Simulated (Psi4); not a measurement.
# C4H10 (butane), step by step, part 2 of 2

Psi4 1.11. Earlier steps stand in the parts before.

### 4 The doublet cation: a structure relaxation at UMP2/def2-SVP (density fitting, density fitting for correlation) (run 3)

Contents of input.in:

```
memory 1600 mb

molecule {
  1 2
  C     -0.854908     0.760042     1.133780
  C      0.321997    -0.191619     0.945871
  C      0.926743    -0.166084    -0.457955
  C     -0.033091    -0.610715    -1.556753
  H     -1.708689     0.485400     0.498509
  H     -1.205974     0.757850     2.175672
  H     -0.567162     1.791891     0.879544
  H      1.108631     0.059938     1.676135
  H      0.004280    -1.221802     1.181630
  H      1.817521    -0.815156    -0.472990
  H      1.288289     0.853771    -0.675023
  H      0.469865    -0.646617    -2.533775
  H     -0.889333     0.071626    -1.652354
  H     -0.428454    -1.616343    -1.346360
  symmetry c1
}

set {
  reference uhf
  num_frozen_docc 4
}

opt('mp2/def2-SVP')
```

Launch:

```sh
psi4 input.in input.out -n 1
```

input.out:

```text
[...]
  Running in c1 symmetry.
[...]
  Nuclear repulsion =  132.400492550704286
[...]
  Multiplicity = 2
[...]
  Nalpha       = 17
  Nbeta        = 16
[...]
    Number of basis functions: 106
[...]
   @DF-UHF iter   1:  -156.65430649101219   -7.90420e-02   3.45298e-03 DIIS/ADIIS
[...]
	DF-SCS-MP2 Total Energy (a.u.)     :  -157.34914241343216
	DF-SOS-MP2 Total Energy (a.u.)     :  -157.35005468532137
[...]
   @DF-UHF iter  14:  -156.81123190488822    5.68434e-14   4.36369e-11 DIIS
[...]
   @S^2 Observed:                7.609812431E-01
[...]
    Orbital Energies [Eh]
    ---------------------
    Alpha Occupied:
       1A    -11.535975     2A    -11.522927     3A    -11.434617
       4A    -11.396376     5A     -1.349261     6A     -1.209336
       7A     -1.106933     8A     -1.005894     9A     -0.910580
      10A     -0.875600    11A     -0.814133    12A     -0.799706
      13A     -0.776638    14A     -0.713498    15A     -0.702133
      16A     -0.685847    17A     -0.655746
    Alpha Virtual:
      18A     -0.042437    19A      0.015158    20A      0.026696
      21A      0.035732    22A      0.045284    23A      0.063794
      24A      0.087558    25A      0.098058    26A      0.109229
[...]
  @DF-UHF Final Energy:  -156.81123190488822
   => Energetics <=
    Nuclear Repulsion Energy =            132.0742522083130268
    One-Electron Energy =                -463.7490686896819625
    Two-Electron Energy =                 174.8635845764806902
    Total Energy =                       -156.8112319048882171
  UHF NO Occupations:
  HONO-2 :   15  A 1.9989589
  HONO-1 :   16  A 1.9970350
  HONO-0 :   17  A 1.0000000
  LUNO+0 :   18  A 0.0029650
  LUNO+1 :   19  A 0.0010411
[...]
 Multipole Moments:
 ------------------------------------------------------------------------------------
     Multipole            Electronic (a.u.)      Nuclear  (a.u.)        Total (a.u.)
 ------------------------------------------------------------------------------------
 L = 1.  Multiply by 2.5417464519 to convert [e a0] to [Debye]
 Dipole X            :          1.3083796           -0.6942907            0.6140889
 Dipole Y            :         -0.7334819            0.3569443           -0.3765376
 Dipole Z            :         -0.6578915           -0.5302968           -1.1881883
 Magnitude           :                                                    1.3894881
[...]
	DF-SCS-MP2 Total Energy (a.u.)     :  -157.37942808220635
	DF-SOS-MP2 Total Energy (a.u.)     :  -157.38246719158573
	DF-SCS(N)-MP2 Total Energy (a.u.)  :  -157.02719481611612
[...]
	DF-MP2 Total Energy (a.u.)         :  -157.37334986344760
[...]
    Final optimized geometry and variables:
    Molecular point group: c1
    Full point group: C1
    Geometry (in Angstrom), charge = 1, multiplicity = 2:
    C           -0.963195972519     0.767601110871     1.095413099999
    C            0.261306297553    -0.126401827354     0.979924084353
    C            0.848679751552    -0.299542599335    -0.363550169631
    C           -0.084590405195    -0.373634381243    -1.664279118560
    H           -1.835996672399     0.326686485712     0.594006125470
    H           -1.227740954466     0.900900702600     2.151151207465
    H           -0.778524467291     1.765744247568     0.672606059819
    H            1.098711660574     0.252024150284     1.607174149657
    H            0.089520212254    -1.135997094654     1.403126922064
    H            1.710153868527    -0.972762736059    -0.443062342489
    H            1.071615920520     0.694962759638    -0.909212691495
[...]
```

The script printed:

```text
Optimizer: Optimization complete!
```

Run time: 2.3 min. Hardware: 1 thread of Intel Xeon 6975P-C (Granite Rapids), shared host; peak memory 0.79 GiB.

The path in brief:

```
step  energy from the first frame kept (eV)  largest force (eV/Å)
   0                                 0.0000                3.9372
   1                                -0.4725                1.7629
   2                                -0.4093                1.1076
   3                                -0.4793                0.8018
   4                                -0.5476                0.7179
   5                                -0.5772                0.3031
   6                                -0.6029                0.4840
   7                                -0.6243                0.8412
   8                                -0.6430                0.4154
   9                                -0.6249                0.7353
  10                                -0.6722                0.3411
  11                                -0.6847                0.4021
  12                                -0.6995                0.3001
  13                                -0.7036                0.2051
  14                                -0.7066                0.1271
  15                                -0.7079                0.0623
  16                                -0.7082                0.0354
  17                                -0.7083                0.0197
  18                                -0.7084                0.0082
```

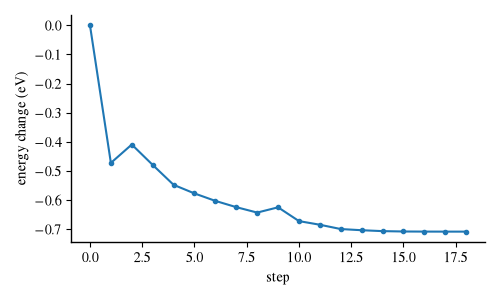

Energy along the run.

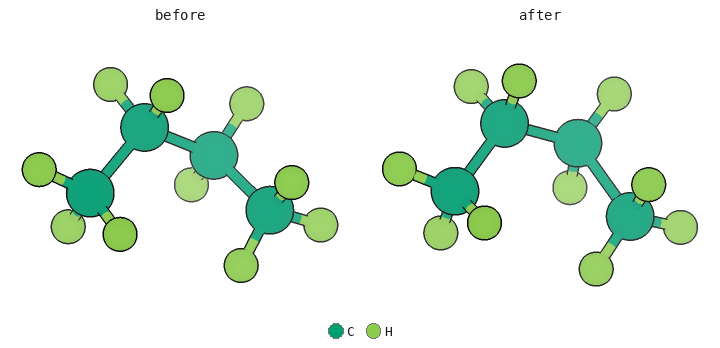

Before and after, at one scale.

After the run. Bond lengths: C1–C2 1.521 Å, C2–C3 1.476 Å, C3–C4 1.603 Å, C1–H5 1.099 Å, C1–H6 1.097 Å, C1–H7 1.100 Å, C2–H8 1.113 Å, C2–H9 1.108 Å, C3–H10 1.096 Å, C3–H11 1.156 Å, C4–H12 1.094 Å, C4–H13 1.093 Å, C4–H14 1.122 Å. Some angles: C1–C2–C3 117.3°, C2–C3–C4 120.8°, C1–C2–H8 111.3°, C1–C2–H9 112.4°, C3–C2–H8 104.7°, C3–C2–H9 107.6°, C2–C1–H5 111.7°, C2–C1–H6 109.8°, C2–C1–H7 111.7°, C2–C3–H10 116.8°.

### 5 A single-point energy at MP2/def2-SVP (density fitting, density fitting for correlation) (run 4)

Contents of input.in:

```
memory 1600 MB

molecule geom {
  0 1
  C     -0.890587     0.719698     1.104163
  C      0.333915    -0.174305     0.988674
  C      0.921289    -0.347446    -0.354800
  C     -0.011982    -0.421538    -1.655529
  H     -1.763388     0.278783     0.602756
  H     -1.155132     0.852997     2.159901
  H     -0.705916     1.717841     0.681356
  H      1.171321     0.204121     1.615924
  H      0.162129    -1.183900     1.411877
  H      1.782763    -1.020666    -0.434312
  H      1.144225     0.647059    -0.900462
  H      0.550279    -0.473473    -2.593057
  H     -0.818359     0.316578    -1.666059
  H     -0.382433    -1.437620    -1.356091
}

set basis def2-SVP
set num_frozen_docc 4

e_tot, wfn = energy("mp2", return_wfn=True)
```

Launch:

```sh
psi4 -i input.in -o input.out -n 1
```

input.out:

```text
[...]
  Running in c1 symmetry.
[...]
  Nuclear repulsion =  132.074253388792386
[...]
  Multiplicity = 1
[...]
  Nalpha       = 17
  Nbeta        = 17
[...]
    Number of basis functions: 106
[...]
   @DF-RHF iter   1:  -156.98176772142909   -3.93285e-01   4.21025e-03 ADIIS/DIIS
[...]
   @DF-RHF iter  11:  -157.12133119971486   -4.54747e-12   4.65586e-09 DIIS
[...]
    Orbital Energies [Eh]
    ---------------------
    Doubly Occupied:
       1A    -11.226854     2A    -11.224518     3A    -11.223101
       4A    -11.222160     5A     -1.064891     6A     -0.967316
       7A     -0.871448     8A     -0.752389     9A     -0.632210
      10A     -0.621716    11A     -0.575716    12A     -0.554854
      13A     -0.543207    14A     -0.492011    15A     -0.486621
      16A     -0.479602    17A     -0.361955
[...]
  @DF-RHF Final Energy:  -157.12133119971486
   => Energetics <=
    Nuclear Repulsion Energy =            132.0742533887923855
    One-Electron Energy =                -471.7900339004702346
    Two-Electron Energy =                 182.5944493119629897
    Total Energy =                       -157.1213311997148594
[...]
 Multipole Moments:
 ------------------------------------------------------------------------------------
     Multipole            Electronic (a.u.)      Nuclear  (a.u.)        Total (a.u.)
 ------------------------------------------------------------------------------------
 L = 1.  Multiply by 2.5417464519 to convert [e a0] to [Debye]
 Dipole X            :          0.6795712           -0.6942895           -0.0147183
 Dipole Y            :         -0.3308047            0.3569445            0.0261398
 Dipole Z            :          0.5527400           -0.5302960            0.0224440
 Magnitude           :                                                    0.0374654
[...]
```

Run time: 2.2 s. Hardware: 1 thread of Intel Xeon 6975P-C (Granite Rapids), shared host; peak memory 0.23 GiB.

### 6 Summary of results

The summary covers parts 1 to 2.

```
                                                                         quantity          value
                                     run 1, MP2/def2-SVP: total energy at the end  -157.77612 Eh
                 run 1, MP2/def2-SVP: correlation energy (4 core orbitals frozen)     -588.9 mEh
                                              doublet cation, run 2: total energy  -157.34732 Eh
doublet cation, run 2: HOMO energy (Hartree–Fock orbitals) (highest over α and β)      -18.11 eV
 doublet cation, run 2: LUMO energy (Hartree–Fock orbitals) (lowest over α and β)      -10.62 eV
               doublet cation, run 2: correlation energy (4 core orbitals frozen)     -586.6 mEh
                         doublet cation, run 2: ⟨S²⟩ of the reference determinant          0.766
                                   doublet cation, run 3: total energy at the end  -157.37335 Eh
doublet cation, run 3: HOMO energy (Hartree–Fock orbitals) (highest over α and β)      -17.84 eV
 doublet cation, run 3: LUMO energy (Hartree–Fock orbitals) (lowest over α and β)       -7.05 eV
               doublet cation, run 3: correlation energy (4 core orbitals frozen)     -562.1 mEh
                         doublet cation, run 3: ⟨S²⟩ of the reference determinant          0.761
                                                run 4, MP2/def2-SVP: total energy  -157.71797 Eh
                         run 4, MP2/def2-SVP: HOMO energy (Hartree–Fock orbitals)       -9.85 eV
                         run 4, MP2/def2-SVP: LUMO energy (Hartree–Fock orbitals)        4.55 eV
                       run 4, MP2/def2-SVP: HOMO–LUMO gap (Hartree–Fock orbitals)       14.40 eV
                 run 4, MP2/def2-SVP: correlation energy (4 core orbitals frozen)     -596.6 mEh
          adiabatic ionisation energy (to the doublet cation, no zero-point term)      10.960 eV
```

The adiabatic ionisation energy (to the doublet cation, no zero-point term) is 10.96 eV (253 kcal/mol). The optimisation (run 1, MP2/def2-SVP) took 9 steps and changed the energy by -1.946 eV. The optimisation (doublet cation, run 3) took 19 steps and changed the energy by -0.708 eV.
